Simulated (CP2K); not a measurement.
**GeH3F (fluorogermane) at 3 levels**

We compute a comparison of 3 runs (PBE/DZVP-MOLOPT-SR-GTH, B3LYP/aug-cc-pVDZ, wB97X/aug-cc-pVDZ) of GeH3F (fluorogermane). 

The results are computed with CP2K 2026.2.

2 further runs of the same task are left out: 2 set aside as unsound or not needed.

**What is known from experiment.**

Vibrational spectroscopy of the gas gives all six fundamentals of this C₃ᵥ molecule, here as compiled values. The Ge–H stretches lie at 2120.6 cm⁻¹ (ν₁, a₁) and 2131.8 cm⁻¹ (ν₄, e) [1]. The GeH₃ deformations follow at 859.0 cm⁻¹ (ν₂, a₁) and 874.2 cm⁻¹ (ν₅, e), the Ge–F stretch at 689.1 cm⁻¹ (ν₃, a₁) and the GeH₃ rock at 642.5 cm⁻¹ (ν₆, e) [1]. These are observed fundamentals, so they include anharmonicity. It matters most for the Ge–H stretches, where harmonic wavenumbers lie higher by very roughly 70 cm⁻¹.

Microwave and infrared spectroscopy together give a Ge–F bond length of 1.732 Å in the gas, also a compiled value [2]. Zero-point motion generally makes a bond length derived from rotational constants slightly longer than the equilibrium one, here by perhaps a few thousandths of an ångström.

Photoelectron spectroscopy of the gas gives a compiled vertical ionisation energy of 12.3 eV for the 2e orbital [3]. The label counts valence orbitals only, since an all-electron numbering would also include e orbitals of the germanium core. The matching calculated quantity is the energy difference between cation and neutral molecule, both at the neutral geometry; an adiabatic value would also include the relaxation of the cation.

Sources

[1] a printed reference work, on vibrational frequencies of small polyatomic molecules
[2] a printed reference work, on gas-phase molecular structures, bond lengths and angles
[3] a printed reference work, on photoelectron ionization energies of small inorganic molecules

This is context; the session makes no direct comparison.

## 1. The molecule

GeH3F: 5 atoms, total charge 0, spin state singlet. SMILES: `[F][GeH3]`. The shape is that of a PBE0-D4/def2-TZVP optimisation.

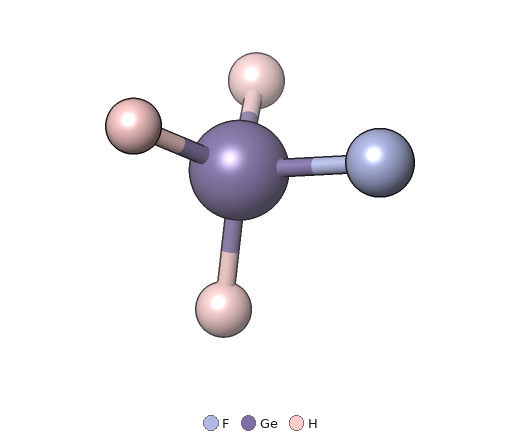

Viewed from a chosen angle; fluorine light blue, germanium purple, hydrogen pink.

## 2. The energy at PBE/DZVP-MOLOPT-SR-GTH (core potential) (run 1)

Input file molecule.xyz:

```xyz
5

F     -1.046500     0.474300     1.162200
Ge     0.068200    -0.041600    -0.072800
H      1.331000    -0.512000     0.658600
H     -0.627800    -1.178000    -0.831200
H      0.325100     1.183600    -0.958100
```

Input file gas.inp:

```
&GLOBAL
 PROJECT gas
 RUN_TYPE ENERGY
 PRINT_LEVEL MEDIUM
&END GLOBAL
&FORCE_EVAL
 METHOD Quickstep
 &DFT
  BASIS_SET_FILE_NAME BASIS_MOLOPT
  POTENTIAL_FILE_NAME GTH_POTENTIALS
  CHARGE 0
  MULTIPLICITY 1
  &QS
   METHOD GPW
   EPS_DEFAULT 1.0E-10
  &END QS
  ! real-space grids
  &MGRID
   CUTOFF 400
   REL_CUTOFF 50
   NGRIDS 4
  &END MGRID
  ! no periodic images
  &POISSON
   PERIODIC NONE
   POISSON_SOLVER MULTIPOLE
  &END POISSON
  ! SCF settings
  &SCF
   SCF_GUESS ATOMIC
   EPS_SCF 1.0E-06
   MAX_SCF 40
   &OT ON
    MINIMIZER DIIS
    PRECONDITIONER FULL_ALL
   &END OT
   &OUTER_SCF
    EPS_SCF 1.0E-06
    MAX_SCF 10
   &END OUTER_SCF
  &END SCF
  &XC
   &XC_FUNCTIONAL PBE
   &END XC_FUNCTIONAL
  &END XC
  ! extra output
  &PRINT
   &MOMENTS
    PERIODIC F
    REFERENCE COM
    MAX_MOMENT 1
   &END MOMENTS
   &MO_CUBES
    NLUMO 1
    NHOMO -1
    WRITE_CUBE F
   &END MO_CUBES
   &HIRSHFELD OFF
   &END HIRSHFELD
  &END PRINT
 &END DFT
 ! atoms, cell and kinds
 &SUBSYS
  &CELL
   ABC [angstrom] 9.4 9.4 9.1
   PERIODIC NONE
  &END CELL
  &TOPOLOGY
   COORD_FILE_NAME molecule.xyz
   COORD_FILE_FORMAT XYZ
   &CENTER_COORDINATES
   &END CENTER_COORDINATES
  &END TOPOLOGY
  &KIND F
   BASIS_SET DZVP-MOLOPT-SR-GTH-q7
   POTENTIAL GTH-PBE-q7
  &END KIND
  &KIND Ge
   BASIS_SET DZVP-MOLOPT-SR-GTH-q4
   POTENTIAL GTH-PBE-q4
  &END KIND
  &KIND H
   BASIS_SET DZVP-MOLOPT-SR-GTH-q1
   POTENTIAL GTH-PBE-q1
  &END KIND
 &END SUBSYS
&END FORCE_EVAL
```

On the command line:

```sh
$ OMP_NUM_THREADS=1 cp2k.psmp -i gas.inp -o gas.out
```

Output:

```text
CP2K| version string:                                       CP2K version 2026.2
[...]
 GLOBAL| Method name                                                        CP2K
[...]
 GLOBAL| Run type                                                         ENERGY
[...]
 DFT| Spin restricted Kohn-Sham (RKS) calculation                            RKS
 DFT| Multiplicity                                                             1
[...]
 DFT| Charge                                                                   0
[...]
 FUNCTIONAL| PBE:
 QS| Method:                                                                 GPW
[...]
 QS| Density cutoff [a.u.]:                                                200.0
[...]
 QS| Relative density cutoff [a.u.]:                                        25.0
[...]
                             - Atoms:                                          5
[...]
                             - Spherical basis functions:                     41
[...]
 Number of electrons:                                                         14
[...]
     1 OT DIIS     0.15E+00    1.0     0.29316271       -28.4104994475 -2.84E+01
[...]
    24 OT DIIS     0.15E+00    1.1     0.00000086       -29.9209340432 -3.56E-11
  *** SCF run converged in    24 steps ***
[...]
  Overlap energy of the core charge distribution:               0.00000214023804
  Self energy of the core charge distribution:                -76.90221879967852
  Core Hamiltonian energy:                                     21.60801586871235
  Hartree energy:                                              32.25540337836442
  Exchange-correlation energy:                                 -6.88213663084886
  Total energy:                                               -29.92093404321258
[...]
                     Mulliken Population Analysis
 #  Atom  Element  Kind  Atomic population                           Net charge
       1     F        1          7.476942                             -0.476942
       2     Ge       2          3.744898                              0.255102
       3     H        3          0.925966                              0.074034
       4     H        3          0.926119                              0.073881
       5     H        3          0.926075                              0.073925
 # Total charge                             14.000000                  0.000000
[...]
  Dipole moment [Debye]
    X=  0.1563922E+01 Y= -0.7205849E+00 Z= -0.1733566E+01  Total=      2.4434290
[...]
 HOMO - LUMO gap [eV] :    7.199367
 ENERGY| Total FORCE_EVAL ( QS ) energy [hartree]            -29.920934043212583
[...]
```

Wall time 27 s (1 thread of Arm Neoverse V1, shared host); peak memory 0.72 GiB.

## 3. The energy at B3LYP/aug-cc-pVDZ (run 2)

Input file calc.inp:

```
&GLOBAL
 PROJECT calc
 RUN_TYPE ENERGY
 PRINT_LEVEL MEDIUM
&END GLOBAL
&FORCE_EVAL
 METHOD QUICKSTEP
 &DFT
  BASIS_SET_FILE_NAME ./aug_cc_pvdz.basis
  POTENTIAL_FILE_NAME POTENTIAL
  &QS
   METHOD GAPW
   EPS_DEFAULT 1.0E-10
  &END QS
  &MGRID
   CUTOFF 280
   REL_CUTOFF 50
   NGRIDS 4
  &END MGRID
  &POISSON
   PERIODIC NONE
   POISSON_SOLVER MULTIPOLE
  &END POISSON
  &SCF
   SCF_GUESS ATOMIC
   EPS_SCF 1.0E-07
   MAX_SCF 80
   ADDED_MOS 10
   &DIAGONALIZATION
    ALGORITHM STANDARD
   &END DIAGONALIZATION
   &MIXING
    METHOD DIRECT_P_MIXING
    ALPHA 0.4
   &END MIXING
  &END SCF
  &XC
   &XC_FUNCTIONAL
    &HYB_GGA_XC_B3LYP
    &END HYB_GGA_XC_B3LYP
   &END XC_FUNCTIONAL
   &HF
    FRACTION 0.2
    &SCREENING
     EPS_SCHWARZ 1.0E-10
    &END SCREENING
    &MEMORY
     MAX_MEMORY 1050
    &END MEMORY
   &END HF
  &END XC
  &PRINT
   &MOMENTS
    PERIODIC F
    REFERENCE COM
    MAX_MOMENT 1
   &END MOMENTS
   &MO ON
    ENERGIES T
    OCCUPATION_NUMBERS T
    NDIGITS 6
    &EACH
     QS_SCF 0
    &END EACH
    ADD_LAST NUMERIC
   &END MO
   &LOWDIN ON
   &END LOWDIN
   &HIRSHFELD OFF
   &END HIRSHFELD
   &MO_MOLDEN ON
    NDIGITS 8
   &END MO_MOLDEN
  &END PRINT
 &END DFT
 &SUBSYS
  &CELL
   ABC 11 11 10.7
   PERIODIC NONE
  &END CELL
  &COORD
   F     -1.046500     0.474300     1.162200
   Ge     0.068200    -0.041600    -0.072800
   H      1.331000    -0.512000     0.658600
   H     -0.627800    -1.178000    -0.831200
   H      0.325100     1.183600    -0.958100
  &END COORD
  &TOPOLOGY
   &CENTER_COORDINATES
   &END CENTER_COORDINATES
  &END TOPOLOGY
  &KIND F
   BASIS_SET aug-cc-pVDZ
   POTENTIAL ALL
   LEBEDEV_GRID 194
   RADIAL_GRID 100
  &END KIND
  &KIND Ge
   BASIS_SET aug-cc-pVDZ
   POTENTIAL ALL
   LEBEDEV_GRID 194
   RADIAL_GRID 100
  &END KIND
  &KIND H
   BASIS_SET aug-cc-pVDZ
   POTENTIAL ALL
   LEBEDEV_GRID 194
   RADIAL_GRID 100
  &END KIND
 &END SUBSYS
&END FORCE_EVAL
```

On the command line:

```sh
$ OMP_NUM_THREADS=1 cp2k.psmp calc.inp > calc.out
```

Output:

```text
CP2K| version string:                                       CP2K version 2026.2
[...]
 GLOBAL| Method name                                                        CP2K
[...]
 GLOBAL| Run type                                                         ENERGY
[...]
 DFT| Spin restricted Kohn-Sham (RKS) calculation                            RKS
 DFT| Multiplicity                                                             1
[...]
 DFT| Charge                                                                   0
[...]
 FUNCTIONAL| HYB_GGA_XC_B3LYP:
[...]
 QS| Method:                                                                GAPW
[...]
 QS| Density cutoff [a.u.]:                                                140.0
[...]
 QS| Relative density cutoff [a.u.]:                                        25.0
[...]
                             - Atoms:                                          5
[...]
                             - Spherical basis functions:                     86
[...]
 Number of electrons:                                                         44
[...]
     1 P_Mix/Diag. 0.40E+00   20.9     1.06740586     -2178.7928051163 -2.18E+03
[...]
    15 DIIS/Diag.  0.61E-08    2.1     7.5832E-09     -2178.7033425938 -1.82E-12
  *** SCF run converged in    15 steps ***
[...]
  Overlap energy of the core charge distribution:               0.00001751277907
  Self energy of the core charge distribution:               -643.73012040668641
  Core Hamiltonian energy:                                  -1707.03511402081267
  Hartree energy:                                             137.98789650892707
  Exchange-correlation energy:                                -15.48969300982831
  Hartree-Fock Exchange energy:                               -17.69651447524743
[...]
                     Mulliken Population Analysis
 #  Atom  Element  Kind  Atomic population                           Net charge
       1     F        1          9.608999                             -0.608999
       2     Ge       2         31.896247                              0.103753
       3     H        3          0.831297                              0.168703
       4     H        3          0.831747                              0.168253
       5     H        3          0.831710                              0.168290
 # Total charge                             44.000000                  0.000000
[...]
  Dipole moment [Debye]
    X=  0.1415598E+01 Y= -0.6536653E+00 Z= -0.1569392E+01  Total=      2.2122812
 ENERGY| Total FORCE_EVAL ( QS ) energy [hartree]          -2178.703342593837533
[...]
```

Wall time 52 s (1 thread of Arm Neoverse V1, shared host); peak memory 0.77 GiB.

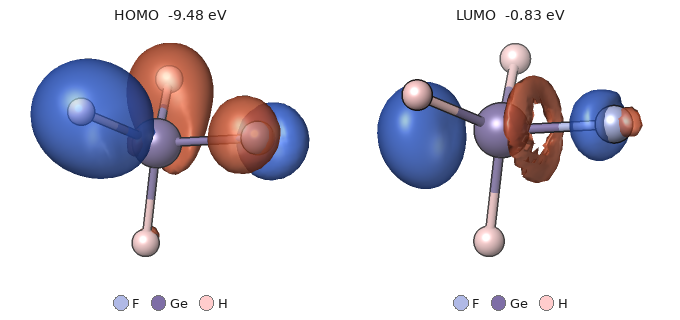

Frontier orbitals of this run, surfaces at ±0.2 Å^-3/2.

## 4. A single-point energy at wB97X/aug-cc-pVDZ (run 3)

molecule.xyz is that of step 2.

Input file job.inp:

```
&GLOBAL
   PROJECT_NAME job
   RUN_TYPE ENERGY
   PRINT_LEVEL MEDIUM
&END GLOBAL

&FORCE_EVAL
   METHOD Quickstep
   &DFT
      BASIS_SET_FILE_NAME ./aug_cc_pvdz.basis
      POTENTIAL_FILE_NAME POTENTIAL
      &QS
         METHOD GAPW
         EPS_DEFAULT 1.0E-10
      &END QS
      &MGRID
         CUTOFF 280
         REL_CUTOFF 50
         NGRIDS 4
      &END MGRID
      &POISSON
         PERIODIC NONE
         POISSON_SOLVER MULTIPOLE
      &END POISSON
      &SCF
         SCF_GUESS ATOMIC
         EPS_SCF 1.0E-07
         MAX_SCF 150
         ADDED_MOS 10
         &DIAGONALIZATION
            ALGORITHM STANDARD
         &END DIAGONALIZATION
         &MIXING
            METHOD DIRECT_P_MIXING
            ALPHA 0.4
         &END MIXING
      &END SCF
      &XC
         &XC_FUNCTIONAL
            &HYB_GGA_XC_WB97X
            &END HYB_GGA_XC_WB97X
         &END XC_FUNCTIONAL
         &HF
            FRACTION 1.0
            &SCREENING
               EPS_SCHWARZ 1.0E-10
            &END SCREENING
            &INTERACTION_POTENTIAL
               POTENTIAL_TYPE MIX_CL
               SCALE_COULOMB 0.157706
               SCALE_LONGRANGE 0.842294
               OMEGA 0.3
            &END INTERACTION_POTENTIAL
            &MEMORY
               MAX_MEMORY 1050
            &END MEMORY
         &END HF
      &END XC
      &PRINT
         &MOMENTS
            PERIODIC F
            REFERENCE COM
            MAX_MOMENT 1
         &END MOMENTS
         &MO ON
            ENERGIES T
            OCCUPATION_NUMBERS T
            NDIGITS 6
            &EACH
               QS_SCF 0
            &END EACH
            ADD_LAST NUMERIC
         &END MO
         &LOWDIN ON
         &END LOWDIN
         &HIRSHFELD OFF
         &END HIRSHFELD
         &MO_MOLDEN ON
            NDIGITS 8
         &END MO_MOLDEN
      &END PRINT
   &END DFT
   &SUBSYS
      &CELL
         ABC 11 11 10.7
         PERIODIC NONE
      &END CELL
      &TOPOLOGY
         COORD_FILE_NAME molecule.xyz
         COORD_FILE_FORMAT XYZ
         &CENTER_COORDINATES
         &END CENTER_COORDINATES
      &END TOPOLOGY
      &KIND F
         BASIS_SET aug-cc-pVDZ
         POTENTIAL ALL
         LEBEDEV_GRID 194
         RADIAL_GRID 100
      &END KIND
      &KIND Ge
         BASIS_SET aug-cc-pVDZ
         POTENTIAL ALL
         LEBEDEV_GRID 194
         RADIAL_GRID 100
      &END KIND
      &KIND H
         BASIS_SET aug-cc-pVDZ
         POTENTIAL ALL
         LEBEDEV_GRID 194
         RADIAL_GRID 100
      &END KIND
   &END SUBSYS
&END FORCE_EVAL
```

On the command line:

```sh
$ OMP_NUM_THREADS=1 cp2k.psmp -i job.inp > job.out 2>&1
```

Output:

```text
CP2K| version string:                                       CP2K version 2026.2
[...]
 GLOBAL| Method name                                                        CP2K
[...]
 GLOBAL| Run type                                                         ENERGY
[...]
 DFT| Spin restricted Kohn-Sham (RKS) calculation                            RKS
 DFT| Multiplicity                                                             1
[...]
 DFT| Charge                                                                   0
[...]
 FUNCTIONAL| HYB_GGA_XC_WB97X:
[...]
 QS| Method:                                                                GAPW
[...]
 QS| Density cutoff [a.u.]:                                                140.0
[...]
 QS| Relative density cutoff [a.u.]:                                        25.0
[...]
                             - Atoms:                                          5
[...]
                             - Spherical basis functions:                     86
[...]
 Number of electrons:                                                         44
[...]
     1 P_Mix/Diag. 0.40E+00   20.2     1.22915822     -2178.7026310781 -2.18E+03
[...]
    16 DIIS/Diag.  0.34E-07    1.5     0.00000006     -2178.6766625704 -1.82E-12
  *** SCF run converged in    16 steps ***
[...]
  Overlap energy of the core charge distribution:               0.00001751277907
  Self energy of the core charge distribution:               -643.73012040668641
  Core Hamiltonian energy:                                  -1707.06990757296353
  Hartree energy:                                             138.04539355026671
  Exchange-correlation energy:                                -12.83058085495020
  Hartree-Fock Exchange energy:                               -19.98153460044890
[...]
                     Mulliken Population Analysis
 #  Atom  Element  Kind  Atomic population                           Net charge
       1     F        1          9.616556                             -0.616556
       2     Ge       2         31.701032                              0.298968
       3     H        3          0.894070                              0.105930
       4     H        3          0.894130                              0.105870
       5     H        3          0.894211                              0.105789
 # Total charge                             44.000000                 -0.000000
[...]
  Dipole moment [Debye]
    X=  0.1450796E+01 Y= -0.6699400E+00 Z= -0.1608659E+01  Total=      2.2674683
 ENERGY| Total FORCE_EVAL ( QS ) energy [hartree]          -2178.676662570440385
[...]
```

Wall time 44 s (1 thread of Arm Neoverse V1, shared host); peak memory 0.75 GiB.

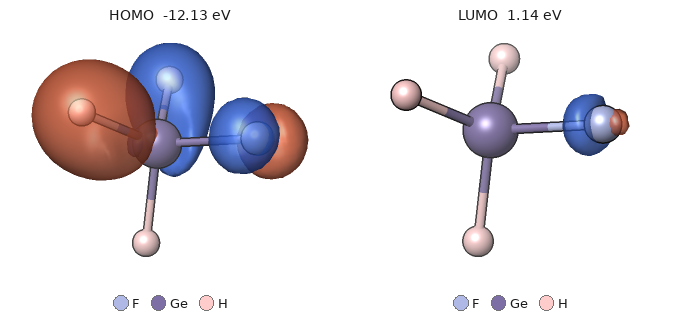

Frontier orbitals of this run, surfaces at ±0.2 Å^-3/2.

## 5. All runs side by side

| run | level | core potential | scheme | energy (Eh) | dipole moment (D) | HOMO energy (eV) | LUMO energy (eV) | wall time |
| --- | --- | --- | --- | --- | --- | --- | --- | --- |
| 1 | PBE/DZVP-MOLOPT-SR-GTH (core potential) | GTH-PBE | GPW | -29.920934 | 2.44 | -7.89 | -0.69 | 27 s |
| 2 | B3LYP/aug-cc-pVDZ | none | GAPW | -2178.703343 | 2.21 | -9.48 | -0.83 | 52 s |
| 3 | wB97X/aug-cc-pVDZ | none | GAPW | -2178.676663 | 2.27 | -12.13 | 1.14 | 44 s |

## 6. Outcome

| quantity | value |
| --- | --- |
| run 3: total energy | -2178.67666 Eh |
| run 3: dipole moment | 2.27 D |
| run 3: HOMO energy | -12.13 eV |
| run 3: LUMO energy | 1.14 eV |
| run 3: HOMO–LUMO gap | 13.27 eV |

In words: The dipole moment (its size) runs from 2.21 D (B3LYP/aug-cc-pVDZ) to 2.44 D (PBE/DZVP-MOLOPT-SR-GTH). The two ends differ in method and basis and core potential. The HOMO–LUMO gap runs from 7.20 eV (PBE/DZVP-MOLOPT-SR-GTH) to 13.27 eV (wB97X/aug-cc-pVDZ). Totals of different functionals can't be ranked against each other. Some runs of one species differ in core potentials or relativity; totals across that change don't compare. All runs together took 2 min, the longest 52 s.
